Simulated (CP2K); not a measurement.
# RuO4 (ruthenium tetroxide) at PBE/DZVP-MOLOPT-SR-GTH (core potential)

Aim: the vertical singlet–triplet gap of RuO4 (ruthenium tetroxide) at PBE/DZVP-MOLOPT-SR-GTH (core potential), from 2 runs. 

The results are computed with CP2K 2026.2.

**Experimental background.**

The values below are for the free molecule and come from reference works.

Gas electron diffraction gives a Ru–O bond length of 1.706 Å in the tetrahedral molecule [3]. With all four bonds equivalent, this one length fixes the structure, and it can test a computed geometry to about a hundredth of an ångström.

The formation enthalpy of the gas from the elements at 298 K is −184.1 kJ/mol [1]. The matching calculation is for solid ruthenium and two O₂ molecules forming RuO₄, so any error in the computed energy of O₂ counts twice.

Photoelectron spectroscopy of the vapour places the first three bands at 12.15, 12.92 and 13.93 eV in one compilation [4], and at 12.1, 12.9 and 13.8 eV in another, which assigns all three to oxygen 2p π orbitals [2]; the assignment of the second and third is disputed. The first two agree within rounding; the third differs by about 0.1 eV. A further band, labelled 2t₂, lies at 16.10 eV [4]. The order and spacing of the bands can be compared with computed ionisation energies, but differences of 0.1 eV carry little weight.

In the electronic spectrum of the gas, two charge-transfer bands, assigned to excitation from oxygen 2p π orbitals into the empty e π* level, have maxima at 3.16 and 4.15 eV [2]. Their counterparts are computed excitation energies of dipole-allowed singlet states. The difference between ionisation energy and electron affinity is much larger, because it omits the attraction between the excited electron and the hole.

Sources

[1] a printed reference work, on thermochemical data of elements and inorganic compounds
[2] a printed reference work, on electronic spectra of transition-metal halide and oxide molecules
[3] a printed reference work, on gas-phase molecular structures of inorganic molecules
[4] a printed reference work, on photoelectron spectra of gaseous metal halides and oxides

This is context; the session makes no direct comparison.

## Step 1: The structure to begin with

The species is RuO4 (5 atoms), meant as a singlet with charge 0. As SMILES, `[O]=[Ru](=[O])(=[O])=[O]`. The shape is that of a PBE0-D4/def2-TZVP optimisation.

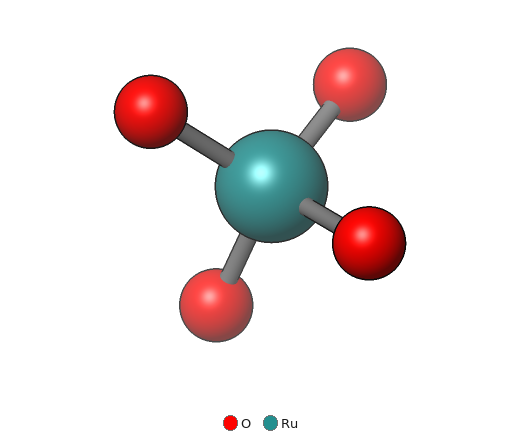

The structure, seen from a chosen angle (oxygen red, ruthenium teal).

## Step 2: A single-point energy at PBE/DZVP-MOLOPT-SR-GTH (core potential)

calc.inp

```
&GLOBAL
  PROJECT_NAME calc
  RUN_TYPE ENERGY
  PRINT_LEVEL MEDIUM
&END GLOBAL

&FORCE_EVAL
  METHOD Quickstep
  &DFT
    BASIS_SET_FILE_NAME BASIS_MOLOPT
    POTENTIAL_FILE_NAME GTH_POTENTIALS
    &QS
      METHOD GPW
      EPS_DEFAULT 1.0E-10
    &END QS
    &MGRID
      CUTOFF 400
      REL_CUTOFF 50
      NGRIDS 4
    &END MGRID
    &POISSON
      PERIODIC NONE
      POISSON_SOLVER MULTIPOLE
    &END POISSON
    &SCF
      SCF_GUESS ATOMIC
      EPS_SCF 1.0E-06
      MAX_SCF 40
      &OT
        MINIMIZER DIIS
        PRECONDITIONER FULL_ALL
      &END OT
      &OUTER_SCF
        EPS_SCF 1.0E-06
        MAX_SCF 5
      &END OUTER_SCF
    &END SCF
    &XC
      &XC_FUNCTIONAL PBE
      &END XC_FUNCTIONAL
    &END XC
    &PRINT
      &MOMENTS
        PERIODIC F
        REFERENCE COM
        MAX_MOMENT 1
      &END MOMENTS
      &MO_CUBES
        NLUMO 3
        NHOMO -1
        WRITE_CUBE F
      &END MO_CUBES
      &HIRSHFELD OFF
      &END HIRSHFELD
    &END PRINT
  &END DFT
  &SUBSYS
    &CELL
      ABC 9.3 9.5 9.7
      PERIODIC NONE
    &END CELL
    &COORD
      SCALED T
      O    0.38491398   0.43206316   0.63969588
      Ru   0.47522581   0.46224211   0.49470619
      O    0.62567742   0.36763158   0.49438660
      O    0.37432258   0.41690526   0.36030412
      O    0.51598925   0.63236842   0.48443814
    &END COORD
    &KIND O
      BASIS_SET DZVP-MOLOPT-SR-GTH-q6
      POTENTIAL GTH-PBE-q6
    &END KIND
    &KIND Ru
      BASIS_SET DZVP-MOLOPT-SR-GTH-q16
      POTENTIAL GTH-PBE-q16
    &END KIND
  &END SUBSYS
&END FORCE_EVAL
```

Launch:

```
$ OMP_NUM_THREADS=1 cp2k.psmp calc.inp > calc.out
```

Standard output, cut to the lines that bear on the results:

```text
CP2K| version string:                                       CP2K version 2026.2
[...]
 GLOBAL| Method name                                                        CP2K
[...]
 GLOBAL| Run type                                                         ENERGY
[...]
 DFT| Spin restricted Kohn-Sham (RKS) calculation                            RKS
 DFT| Multiplicity                                                             1
[...]
 DFT| Charge                                                                   0
[...]
 FUNCTIONAL| PBE:
 QS| Method:                                                                 GPW
[...]
 QS| Density cutoff [a.u.]:                                                200.0
[...]
 QS| Relative density cutoff [a.u.]:                                        25.0
[...]
                             - Atoms:                                          5
[...]
                             - Spherical basis functions:                     78
[...]
 Number of electrons:                                                         40
[...]
     1 OT DIIS     0.15E+00    1.1     0.20663538      -154.1165994564 -1.54E+02
[...]
     7 OT DIIS     0.15E+00    1.1     0.00000079      -158.6826631124 -2.45E-10
  *** SCF run converged in     7 steps ***
[...]
  Overlap energy of the core charge distribution:               0.00000002580826
  Self energy of the core charge distribution:               -334.04963458137411
  Core Hamiltonian energy:                                     85.93825765416521
  Hartree energy:                                             113.20998474318506
  Exchange-correlation energy:                                -23.78127095420941
  Total energy:                                              -158.68266311242496
[...]
                     Mulliken Population Analysis
 #  Atom  Element  Kind  Atomic population                           Net charge
       1     O        1          6.232368                             -0.232368
       2     Ru       2         15.070932                              0.929068
       3     O        1          6.232315                             -0.232315
       4     O        1          6.232571                             -0.232571
       5     O        1          6.231814                             -0.231814
 # Total charge                             40.000000                 -0.000000
[...]
  Dipole moment [Debye]
    X=  0.2756289E-02 Y=  0.5439011E-02 Z=  0.9112550E-03  Total=      0.0061653
[...]
 HOMO - LUMO gap [eV] :    3.418052
 ENERGY| Total FORCE_EVAL ( QS ) energy [hartree]           -158.682663112424962
[...]
```

Run time: 53 s. Hardware: 1 thread of Arm Neoverse V1, shared host; peak memory 0.73 GiB.

## Step 3: The triplet at the same level

qs.inp

```
&GLOBAL
  PROJECT_NAME qs
  RUN_TYPE ENERGY
  PRINT_LEVEL MEDIUM
&END GLOBAL
&FORCE_EVAL
  METHOD Quickstep
  &DFT
    BASIS_SET_FILE_NAME BASIS_MOLOPT
    POTENTIAL_FILE_NAME GTH_POTENTIALS
    CHARGE 0
    MULTIPLICITY 3
    LSD T
    &QS
      METHOD GPW
      EPS_DEFAULT 1.0E-10
    &END QS
    &MGRID
      CUTOFF 400
      REL_CUTOFF 50
      NGRIDS 4
    &END MGRID
    &POISSON
      PERIODIC NONE
      POISSON_SOLVER MULTIPOLE
    &END POISSON
    &SCF
      SCF_GUESS ATOMIC
      EPS_SCF 1.0E-06
      MAX_SCF 50
      &OT ON
        MINIMIZER DIIS
        PRECONDITIONER FULL_ALL
      &END OT
      &OUTER_SCF
        EPS_SCF 1.0E-06
        MAX_SCF 8
      &END OUTER_SCF
    &END SCF
    &XC
      &XC_FUNCTIONAL PBE
      &END XC_FUNCTIONAL
    &END XC
    &PRINT
      &MOMENTS
        PERIODIC F
        REFERENCE COM
        MAX_MOMENT 1
      &END MOMENTS
      &MO_CUBES
        NLUMO 3
        NHOMO -1
        WRITE_CUBE F
      &END MO_CUBES
      &HIRSHFELD OFF
      &END HIRSHFELD
    &END PRINT
  &END DFT
  &SUBSYS
    &CELL
      ABC [angstrom] 9.3 9.5 9.7
      PERIODIC NONE
    &END CELL
    &COORD
      SCALED T
      O    0.38491398   0.43206316   0.63969588
      Ru   0.47522581   0.46224211   0.49470619
      O    0.62567742   0.36763158   0.49438660
      O    0.37432258   0.41690526   0.36030412
      O    0.51598925   0.63236842   0.48443814
    &END COORD
    &KIND O
      BASIS_SET DZVP-MOLOPT-SR-GTH-q6
      POTENTIAL GTH-PBE-q6
    &END KIND
    &KIND Ru
      BASIS_SET DZVP-MOLOPT-SR-GTH-q16
      POTENTIAL GTH-PBE-q16
    &END KIND
  &END SUBSYS
&END FORCE_EVAL
```

Launch:

```
$ OMP_NUM_THREADS=1 cp2k.psmp -i qs.inp > qs.out 2>&1
```

Standard output, cut to the lines that bear on the results:

```text
CP2K| version string:                                       CP2K version 2026.2
[...]
 GLOBAL| Method name                                                        CP2K
[...]
 GLOBAL| Run type                                                         ENERGY
[...]
 DFT| Spin unrestricted (spin-polarized) Kohn-Sham calculation               UKS
 DFT| Multiplicity                                                             3
[...]
 DFT| Charge                                                                   0
[...]
 FUNCTIONAL| PBE:
 QS| Method:                                                                 GPW
[...]
 QS| Density cutoff [a.u.]:                                                200.0
[...]
 QS| Relative density cutoff [a.u.]:                                        25.0
[...]
                             - Atoms:                                          5
[...]
                             - Spherical basis functions:                     78
[...]
 Number of electrons:                                                         21
[...]
     1 OT DIIS     0.15E+00    1.7     0.09758314      -154.4213312109 -1.54E+02
[...]
    18 OT DIIS     0.15E+00    1.8     0.00000097      -158.5750733482 -7.36E-10
  *** SCF run converged in    18 steps ***
[...]
  Overlap energy of the core charge distribution:               0.00000002580826
  Self energy of the core charge distribution:               -334.04963458137411
  Core Hamiltonian energy:                                     86.41057320056838
  Hartree energy:                                             112.91752454160570
  Exchange-correlation energy:                                -23.85353653482520
  Total energy:                                              -158.57507334821696
[...]
  Dipole moment [Debye]
    X=  0.3026714E-02 Y=  0.5160646E-02 Z=  0.7820287E-03  Total=      0.0060336
[...]
 HOMO - LUMO gap [eV] :    0.402436
 ENERGY| Total FORCE_EVAL ( QS ) energy [hartree]           -158.575073348216961
[...]
```

Wall time 2.1 min (1 thread of Arm Neoverse V1, shared host); peak memory 0.92 GiB.

## Step 4: Outcome

Level: PBE/DZVP-MOLOPT-SR-GTH (core potential).

| quantity | value |
| --- | --- |
| singlet: total energy | -158.68266 Eh |
| singlet: dipole moment | 0.01 D |
| singlet: HOMO energy | -8.85 eV |
| singlet: LUMO energy | -5.43 eV |
| singlet: HOMO–LUMO gap | 3.42 eV |
| triplet: total energy | -158.57507 Eh |
| triplet: dipole moment | 0.01 D |
| triplet: HOMO energy (highest over α and β) | -5.67 eV |
| triplet: ⟨S²⟩ | 2.014 |
| vertical energy of the triplet above the singlet | 2.928 eV |

What this shows: At this shape the triplet lies 2.93 eV (68 kcal/mol) above the singlet.
